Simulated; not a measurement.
**SOF2 (thionyl fluoride): levels of theory compared**

Wanted: a comparison of 6 runs (HF/3-21G, HF/def2-SVP, PBE0/def2-SVP, wB97X/cc-pVDZ, B3LYP/6-31G*, MP2/pcseg-1) of SOF2 (thionyl fluoride). 

Program for the calculation: unnamed code.

7 further runs of the same task are left out: 1 that didn't finish, 6 set aside as unsound or not needed.

**What is known from experiment.**

Rotational spectroscopy of the gas gives, in the A-reduction, $A = 8614.8$ MHz, $B = 8356.95$ MHz and $C = 4952.94$ MHz, as compiled in a reference work [4]. These constants include vibrational averaging, which usually leaves them a few tenths of a percent below those of the static equilibrium structure. That difference far exceeds the last digits quoted, so a calculation without vibrational corrections should not be judged by them.

The molecule is pyramidal, with sulfur at the apex. Compiled bond lengths are $141.2$ pm for S–O [1] and $1.585 \pm 0.005$ Å for S–F [2]. The F–S–O angle is $106.8^\circ$ [1] and the F–S–F angle $92.8 \pm 1^\circ$ [2]. A rigid molecule built from these four values, with the most abundant isotopes, reproduces the three rotational constants to roughly $0.1\,\%$. This shows that the figures are mutually consistent, but not that they are independent.

The total dipole moment is $1.63$ D, also a compiled value [3]. By symmetry it lies in the mirror plane that contains the S–O bond.

The F 1s binding energy depends most on an outside calibration. Gas-phase photoelectron spectroscopy with Mg K$\alpha$ radiation puts it at $693.6$ eV, on a scale where F 1s of CHF$_3$ lies at $694.4$ eV [5]. Any revision of that reference moves the value equally. A Hartree–Fock orbital energy omits the relaxation around the core hole and so overestimates the binding energy.

Sources

[1] a printed reference work, on bond angles and electron pair repulsion in molecules
[2] a printed reference work, on bond lengths and angles of inorganic molecules
[3] a printed reference work, on dielectric and dipole properties of inorganic substances
[4] a printed reference work, on rotational and centrifugal distortion constants of asymmetric rotors
[5] a printed reference work, on fluorine core-level binding energies from photoelectron spectroscopy

The runs below aren't set against these values.

**1. The system as given**

SOF2: 4 atoms, total charge 0, spin state singlet. SMILES: `O=S(F)F`. The shape is that of a PBE0-D4/def2-TZVP optimisation.

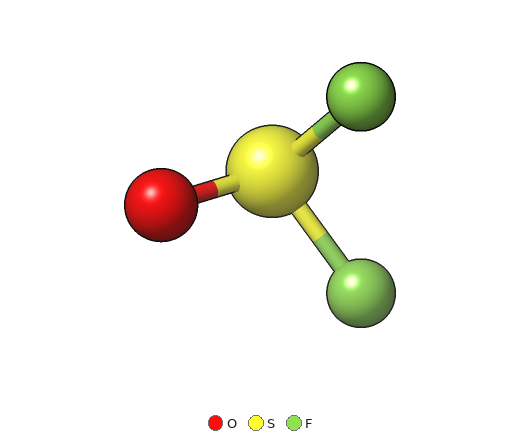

Viewed from a chosen angle; oxygen red, sulfur yellow, fluorine green.

**2. Energy and forces at HF/3-21G (run 1)**

input.yaml

```yaml
crystal:
  periodic: [false, false, false]
  atoms:
    - symbol: O
      position_ang: [0.932400, 0.066600, -1.017800]
    - symbol: S
      position_ang: [-0.151300, -0.426200, -0.245700]
    - symbol: F
      position_ang: [-1.124400, 0.804200, 0.000400]
    - symbol: F
      position_ang: [0.343300, -0.444600, 1.263100]
basis:
  gaussian:
    orbitals: 3-21G.json
total_charge: 0
hamiltonian:
  xc: hf
accuracy: high
output: {forces: true, orbitals: {seedname: orbitals}}
```

The basis set 3-21G is read from a file made from the Basis Set Exchange's data (not shown).

The run is started by

```sh
$ dft run input.yaml --threads 1 --pin off --max-ram 2610MiB --events-out events.jsonl --progress --plain --runs-dir runs
```

Log:

```text
Warning: RAYON_NUM_THREADS=1 ignored (pool sized by the plan → 1); use --threads N
Functional definition: HF
  name "HF"
  exchange = exact_x
  correlation = 0
805 factors; integrals over basis functions are off by at most 4.9e-9 eV
mean field evaluation 1: about -18162.7250 eV, gradient 4.4e1 eV
mean field evaluation 2: about -18163.0599 eV, gradient 4.4e1 eV
mean field evaluation 4: about -18167.1443 eV, gradient 4.9e0 eV
mean field evaluation 8: about -18167.2171 eV, gradient 6.2e-1 eV
mean field evaluation 16: about -18167.2192 eV, gradient 1.4e-8 eV
mean field -18167.21920817 eV, -667.6329917169 hartree, gradient 4.5e-8 eV, S^2 0.000000; 0 other end points of the search recorded, 0 dependent functions left out
the calculation of the forces begins
reference -18167.21920817 eV, -667.6329917169 hartree; 21, 21 occupied and 19, 19 virtual orbitals, 805 factors
Total energy: -18167.21920817 eV, -667.6329917169 hartree
Atom 0 at     0.932400     0.066600    -1.017800 Å, force     6.224865     2.888341    -4.378814 eV/Å
Atom 1 at    -0.151300    -0.426200    -0.245700 Å, force    -5.613920    -4.694366     1.883949 eV/Å
Atom 2 at    -1.124400     0.804200     0.000400 Å, force    -1.208688     1.671942     0.470425 eV/Å
Atom 3 at     0.343300    -0.444600     1.263100 Å, force     0.597742     0.134083     2.024440 eV/Å
Dipole moment:    -0.379097    -0.473729    -0.027997 e Å
```

Run time: 0.52 s. Hardware: 1 thread of Arm Neoverse V1, shared host; peak memory 0.087 GiB.

**3. Energy and gradient at HF/def2-SVP (run 2)**

molecule.yaml

```yaml
crystal:
  periodic: [false, false, false]
  atoms:
    - {symbol: O, position_ang: [0.932400, 0.066600, -1.017800]}
    - {symbol: S, position_ang: [-0.151300, -0.426200, -0.245700]}
    - {symbol: F, position_ang: [-1.124400, 0.804200, 0.000400]}
    - {symbol: F, position_ang: [0.343300, -0.444600, 1.263100]}
basis:
  gaussian:
    orbitals: def2-SVP
accuracy: high
hamiltonian:
  xc: hf
output:
  forces: true
  orbitals: {seedname: orbitals}
```

The run is started by

```sh
$ dft run molecule.yaml --threads 1 --pin off --max-ram 2610MiB --events-out events.jsonl --progress --plain --runs-dir runs
```

Log:

```text
Warning: RAYON_NUM_THREADS=1 ignored (pool sized by the plan → 1); use --threads N
[... 4 set-up lines as earlier in the session ...]
1178 factors; integrals over basis functions are off by at most 3.6e-9 eV
mean field evaluation 1: about -18249.9543 eV, gradient 4.9e1 eV
mean field evaluation 2: about -18250.0803 eV, gradient 4.9e1 eV
mean field evaluation 4: about -18254.3081 eV, gradient 4.2e0 eV
mean field evaluation 8: about -18254.3571 eV, gradient 1.2e-1 eV
mean field evaluation 16: about -18254.3572 eV, gradient 2.8e-8 eV
mean field -18254.35721159 eV, -670.8352542782 hartree, gradient 2.8e-8 eV, S^2 0.000000; 0 other end points of the search recorded, 0 dependent functions left out
the calculation of the forces begins
reference -18254.35721159 eV, -670.8352542782 hartree; 21, 21 occupied and 39, 39 virtual orbitals, 1178 factors
Total energy: -18254.35721159 eV, -670.8352542782 hartree
Atom 0 at     0.932400     0.066600    -1.017800 Å, force    -0.777547    -0.335558     0.570905 eV/Å
Atom 1 at    -0.151300    -0.426200    -0.245700 Å, force     0.613182     0.672691    -0.045415 eV/Å
Atom 2 at    -1.124400     0.804200     0.000400 Å, force     0.386031    -0.426699    -0.001441 eV/Å
Atom 3 at     0.343300    -0.444600     1.263100 Å, force    -0.221666     0.089566    -0.524049 eV/Å
Dipole moment:    -0.306740    -0.378665    -0.018087 e Å
```

Wall time 1.2 s (1 thread of Arm Neoverse V1, shared host); peak memory 0.12 GiB.

Runs 3 to 5 aren't shown in full; the table further down has their settings and results.

**4. Energy and forces at MP2/pcseg-1 (run 6)**

molecule.yaml

```yaml
crystal:
  periodic: [false, false, false]
  atoms:
    - symbol: O
      position_ang: [0.932400, 0.066600, -1.017800]
    - symbol: S
      position_ang: [-0.151300, -0.426200, -0.245700]
    - symbol: F
      position_ang: [-1.124400, 0.804200, 0.000400]
    - symbol: F
      position_ang: [0.343300, -0.444600, 1.263100]
basis:
  gaussian:
    orbitals: pcseg-1.json
total_charge: 0
correlation:
  method: mp2
  frozen_orbitals: {F: 1, O: 1, S: 5}
accuracy: high
output:
  forces: true
  orbitals: {seedname: orbitals}
```

The basis set pcseg-1 is read from a file made from the Basis Set Exchange's data (not shown).

The run is started by

```sh
$ dft run molecule.yaml --threads 1 --pin off --max-ram 2610MiB --events-out events.jsonl --progress --plain --runs-dir runs
```

Log:

```text
Warning: RAYON_NUM_THREADS=1 ignored (pool sized by the plan → 1); use --threads N
[... 4 set-up lines as earlier in the session ...]
1240 factors; integrals over basis functions are off by at most 3.2e-9 eV
mean field evaluation 1: about -18256.6860 eV, gradient 4.8e1 eV
mean field evaluation 2: about -18256.7792 eV, gradient 4.8e1 eV
mean field evaluation 4: about -18260.9018 eV, gradient 4.2e0 eV
mean field evaluation 8: about -18260.9498 eV, gradient 5.2e-1 eV
mean field evaluation 16: about -18260.9509 eV, gradient 2.4e-8 eV
mean field -18260.95091153 eV, -671.0775682815 hartree, gradient 2.5e-8 eV, S^2 0.000000; 0 other end points of the search recorded, 0 dependent functions left out
8 core orbitals not correlated: weight in the atoms' cores, before any rotation towards them, 1.000 or more for the frozen orbitals, at most 0.000 for the correlated occupied ones
reference -18260.95091153 eV, -671.0775682815 hartree; 13, 13 occupied and 39, 39 virtual orbitals, 1240 factors
second order -19.10892985 eV of doubles, -0.00000000 eV of singles
the calculation of the forces begins
Total energy: -18280.05984137 eV, -671.7798085009 hartree
Atom 0 at     0.932400     0.066600    -1.017800 Å, force     1.898937     0.788283    -1.428114 eV/Å
Atom 1 at    -0.151300    -0.426200    -0.245700 Å, force    -1.099872    -2.469245    -1.162145 eV/Å
Atom 2 at    -1.124400     0.804200     0.000400 Å, force    -1.450908     1.735410     0.390564 eV/Å
Atom 3 at     0.343300    -0.444600     1.263100 Å, force     0.651843    -0.054447     2.199695 eV/Å
Dipole moment:    -0.224275    -0.307242    -0.043285 e Å
```

Run time: 2.7 s. Hardware: 1 thread of Arm Neoverse V1, shared host; peak memory 0.14 GiB.

**5. All runs side by side**

```csv
run,level,Cartesian functions,frozen core orbitals,energy (Eh),dipole moment (D),HOMO energy (eV),LUMO energy (eV),wall time
1,HF/3-21G,no,–,-667.632992,2.92,-13.05,3.30,0.52 s
2,HF/def2-SVP,no,–,-670.835254,2.34,-13.58,3.23,1.2 s
3,PBE0/def2-SVP,no,–,-672.300699,1.78,-9.48,-0.85,4.2 s
4,wB97X/cc-pVDZ,no,–,-672.983873,1.80,-11.72,1.65,15 s
5,B3LYP/6-31G* (Cartesian functions),yes,–,-673.041225,1.73,-9.03,-0.97,5.1 s
6,MP2/pcseg-1,no,8,-671.779809,1.84,-13.65,2.86,2.7 s
```

**6. Results**

| quantity | value |
| --- | --- |
| run 6: total energy | -671.77981 Eh |
| run 6: dipole moment (correlated density) | 1.84 D |
| run 6: HOMO energy (Hartree–Fock orbitals) | -13.65 eV |
| run 6: LUMO energy (Hartree–Fock orbitals) | 2.86 eV |
| run 6: HOMO–LUMO gap (Hartree–Fock orbitals) | 16.51 eV |
| run 6: correlation energy (8 core orbitals frozen) | -702.2 mEh |
| run 6: largest force on an atom | 2.942 eV/Å |

What this shows: The dipole moment (its size) runs from 1.73 D (B3LYP/6-31G*) to 2.92 D (HF/3-21G). The two ends differ in method and basis. Over runs 1, 2, 3, 4, 5 the HOMO–LUMO gap runs from 8.06 eV (B3LYP/6-31G*) to 16.81 eV (HF/def2-SVP). Totals of different functionals can't be ranked against each other. All runs together took 29 s, the longest 15 s.
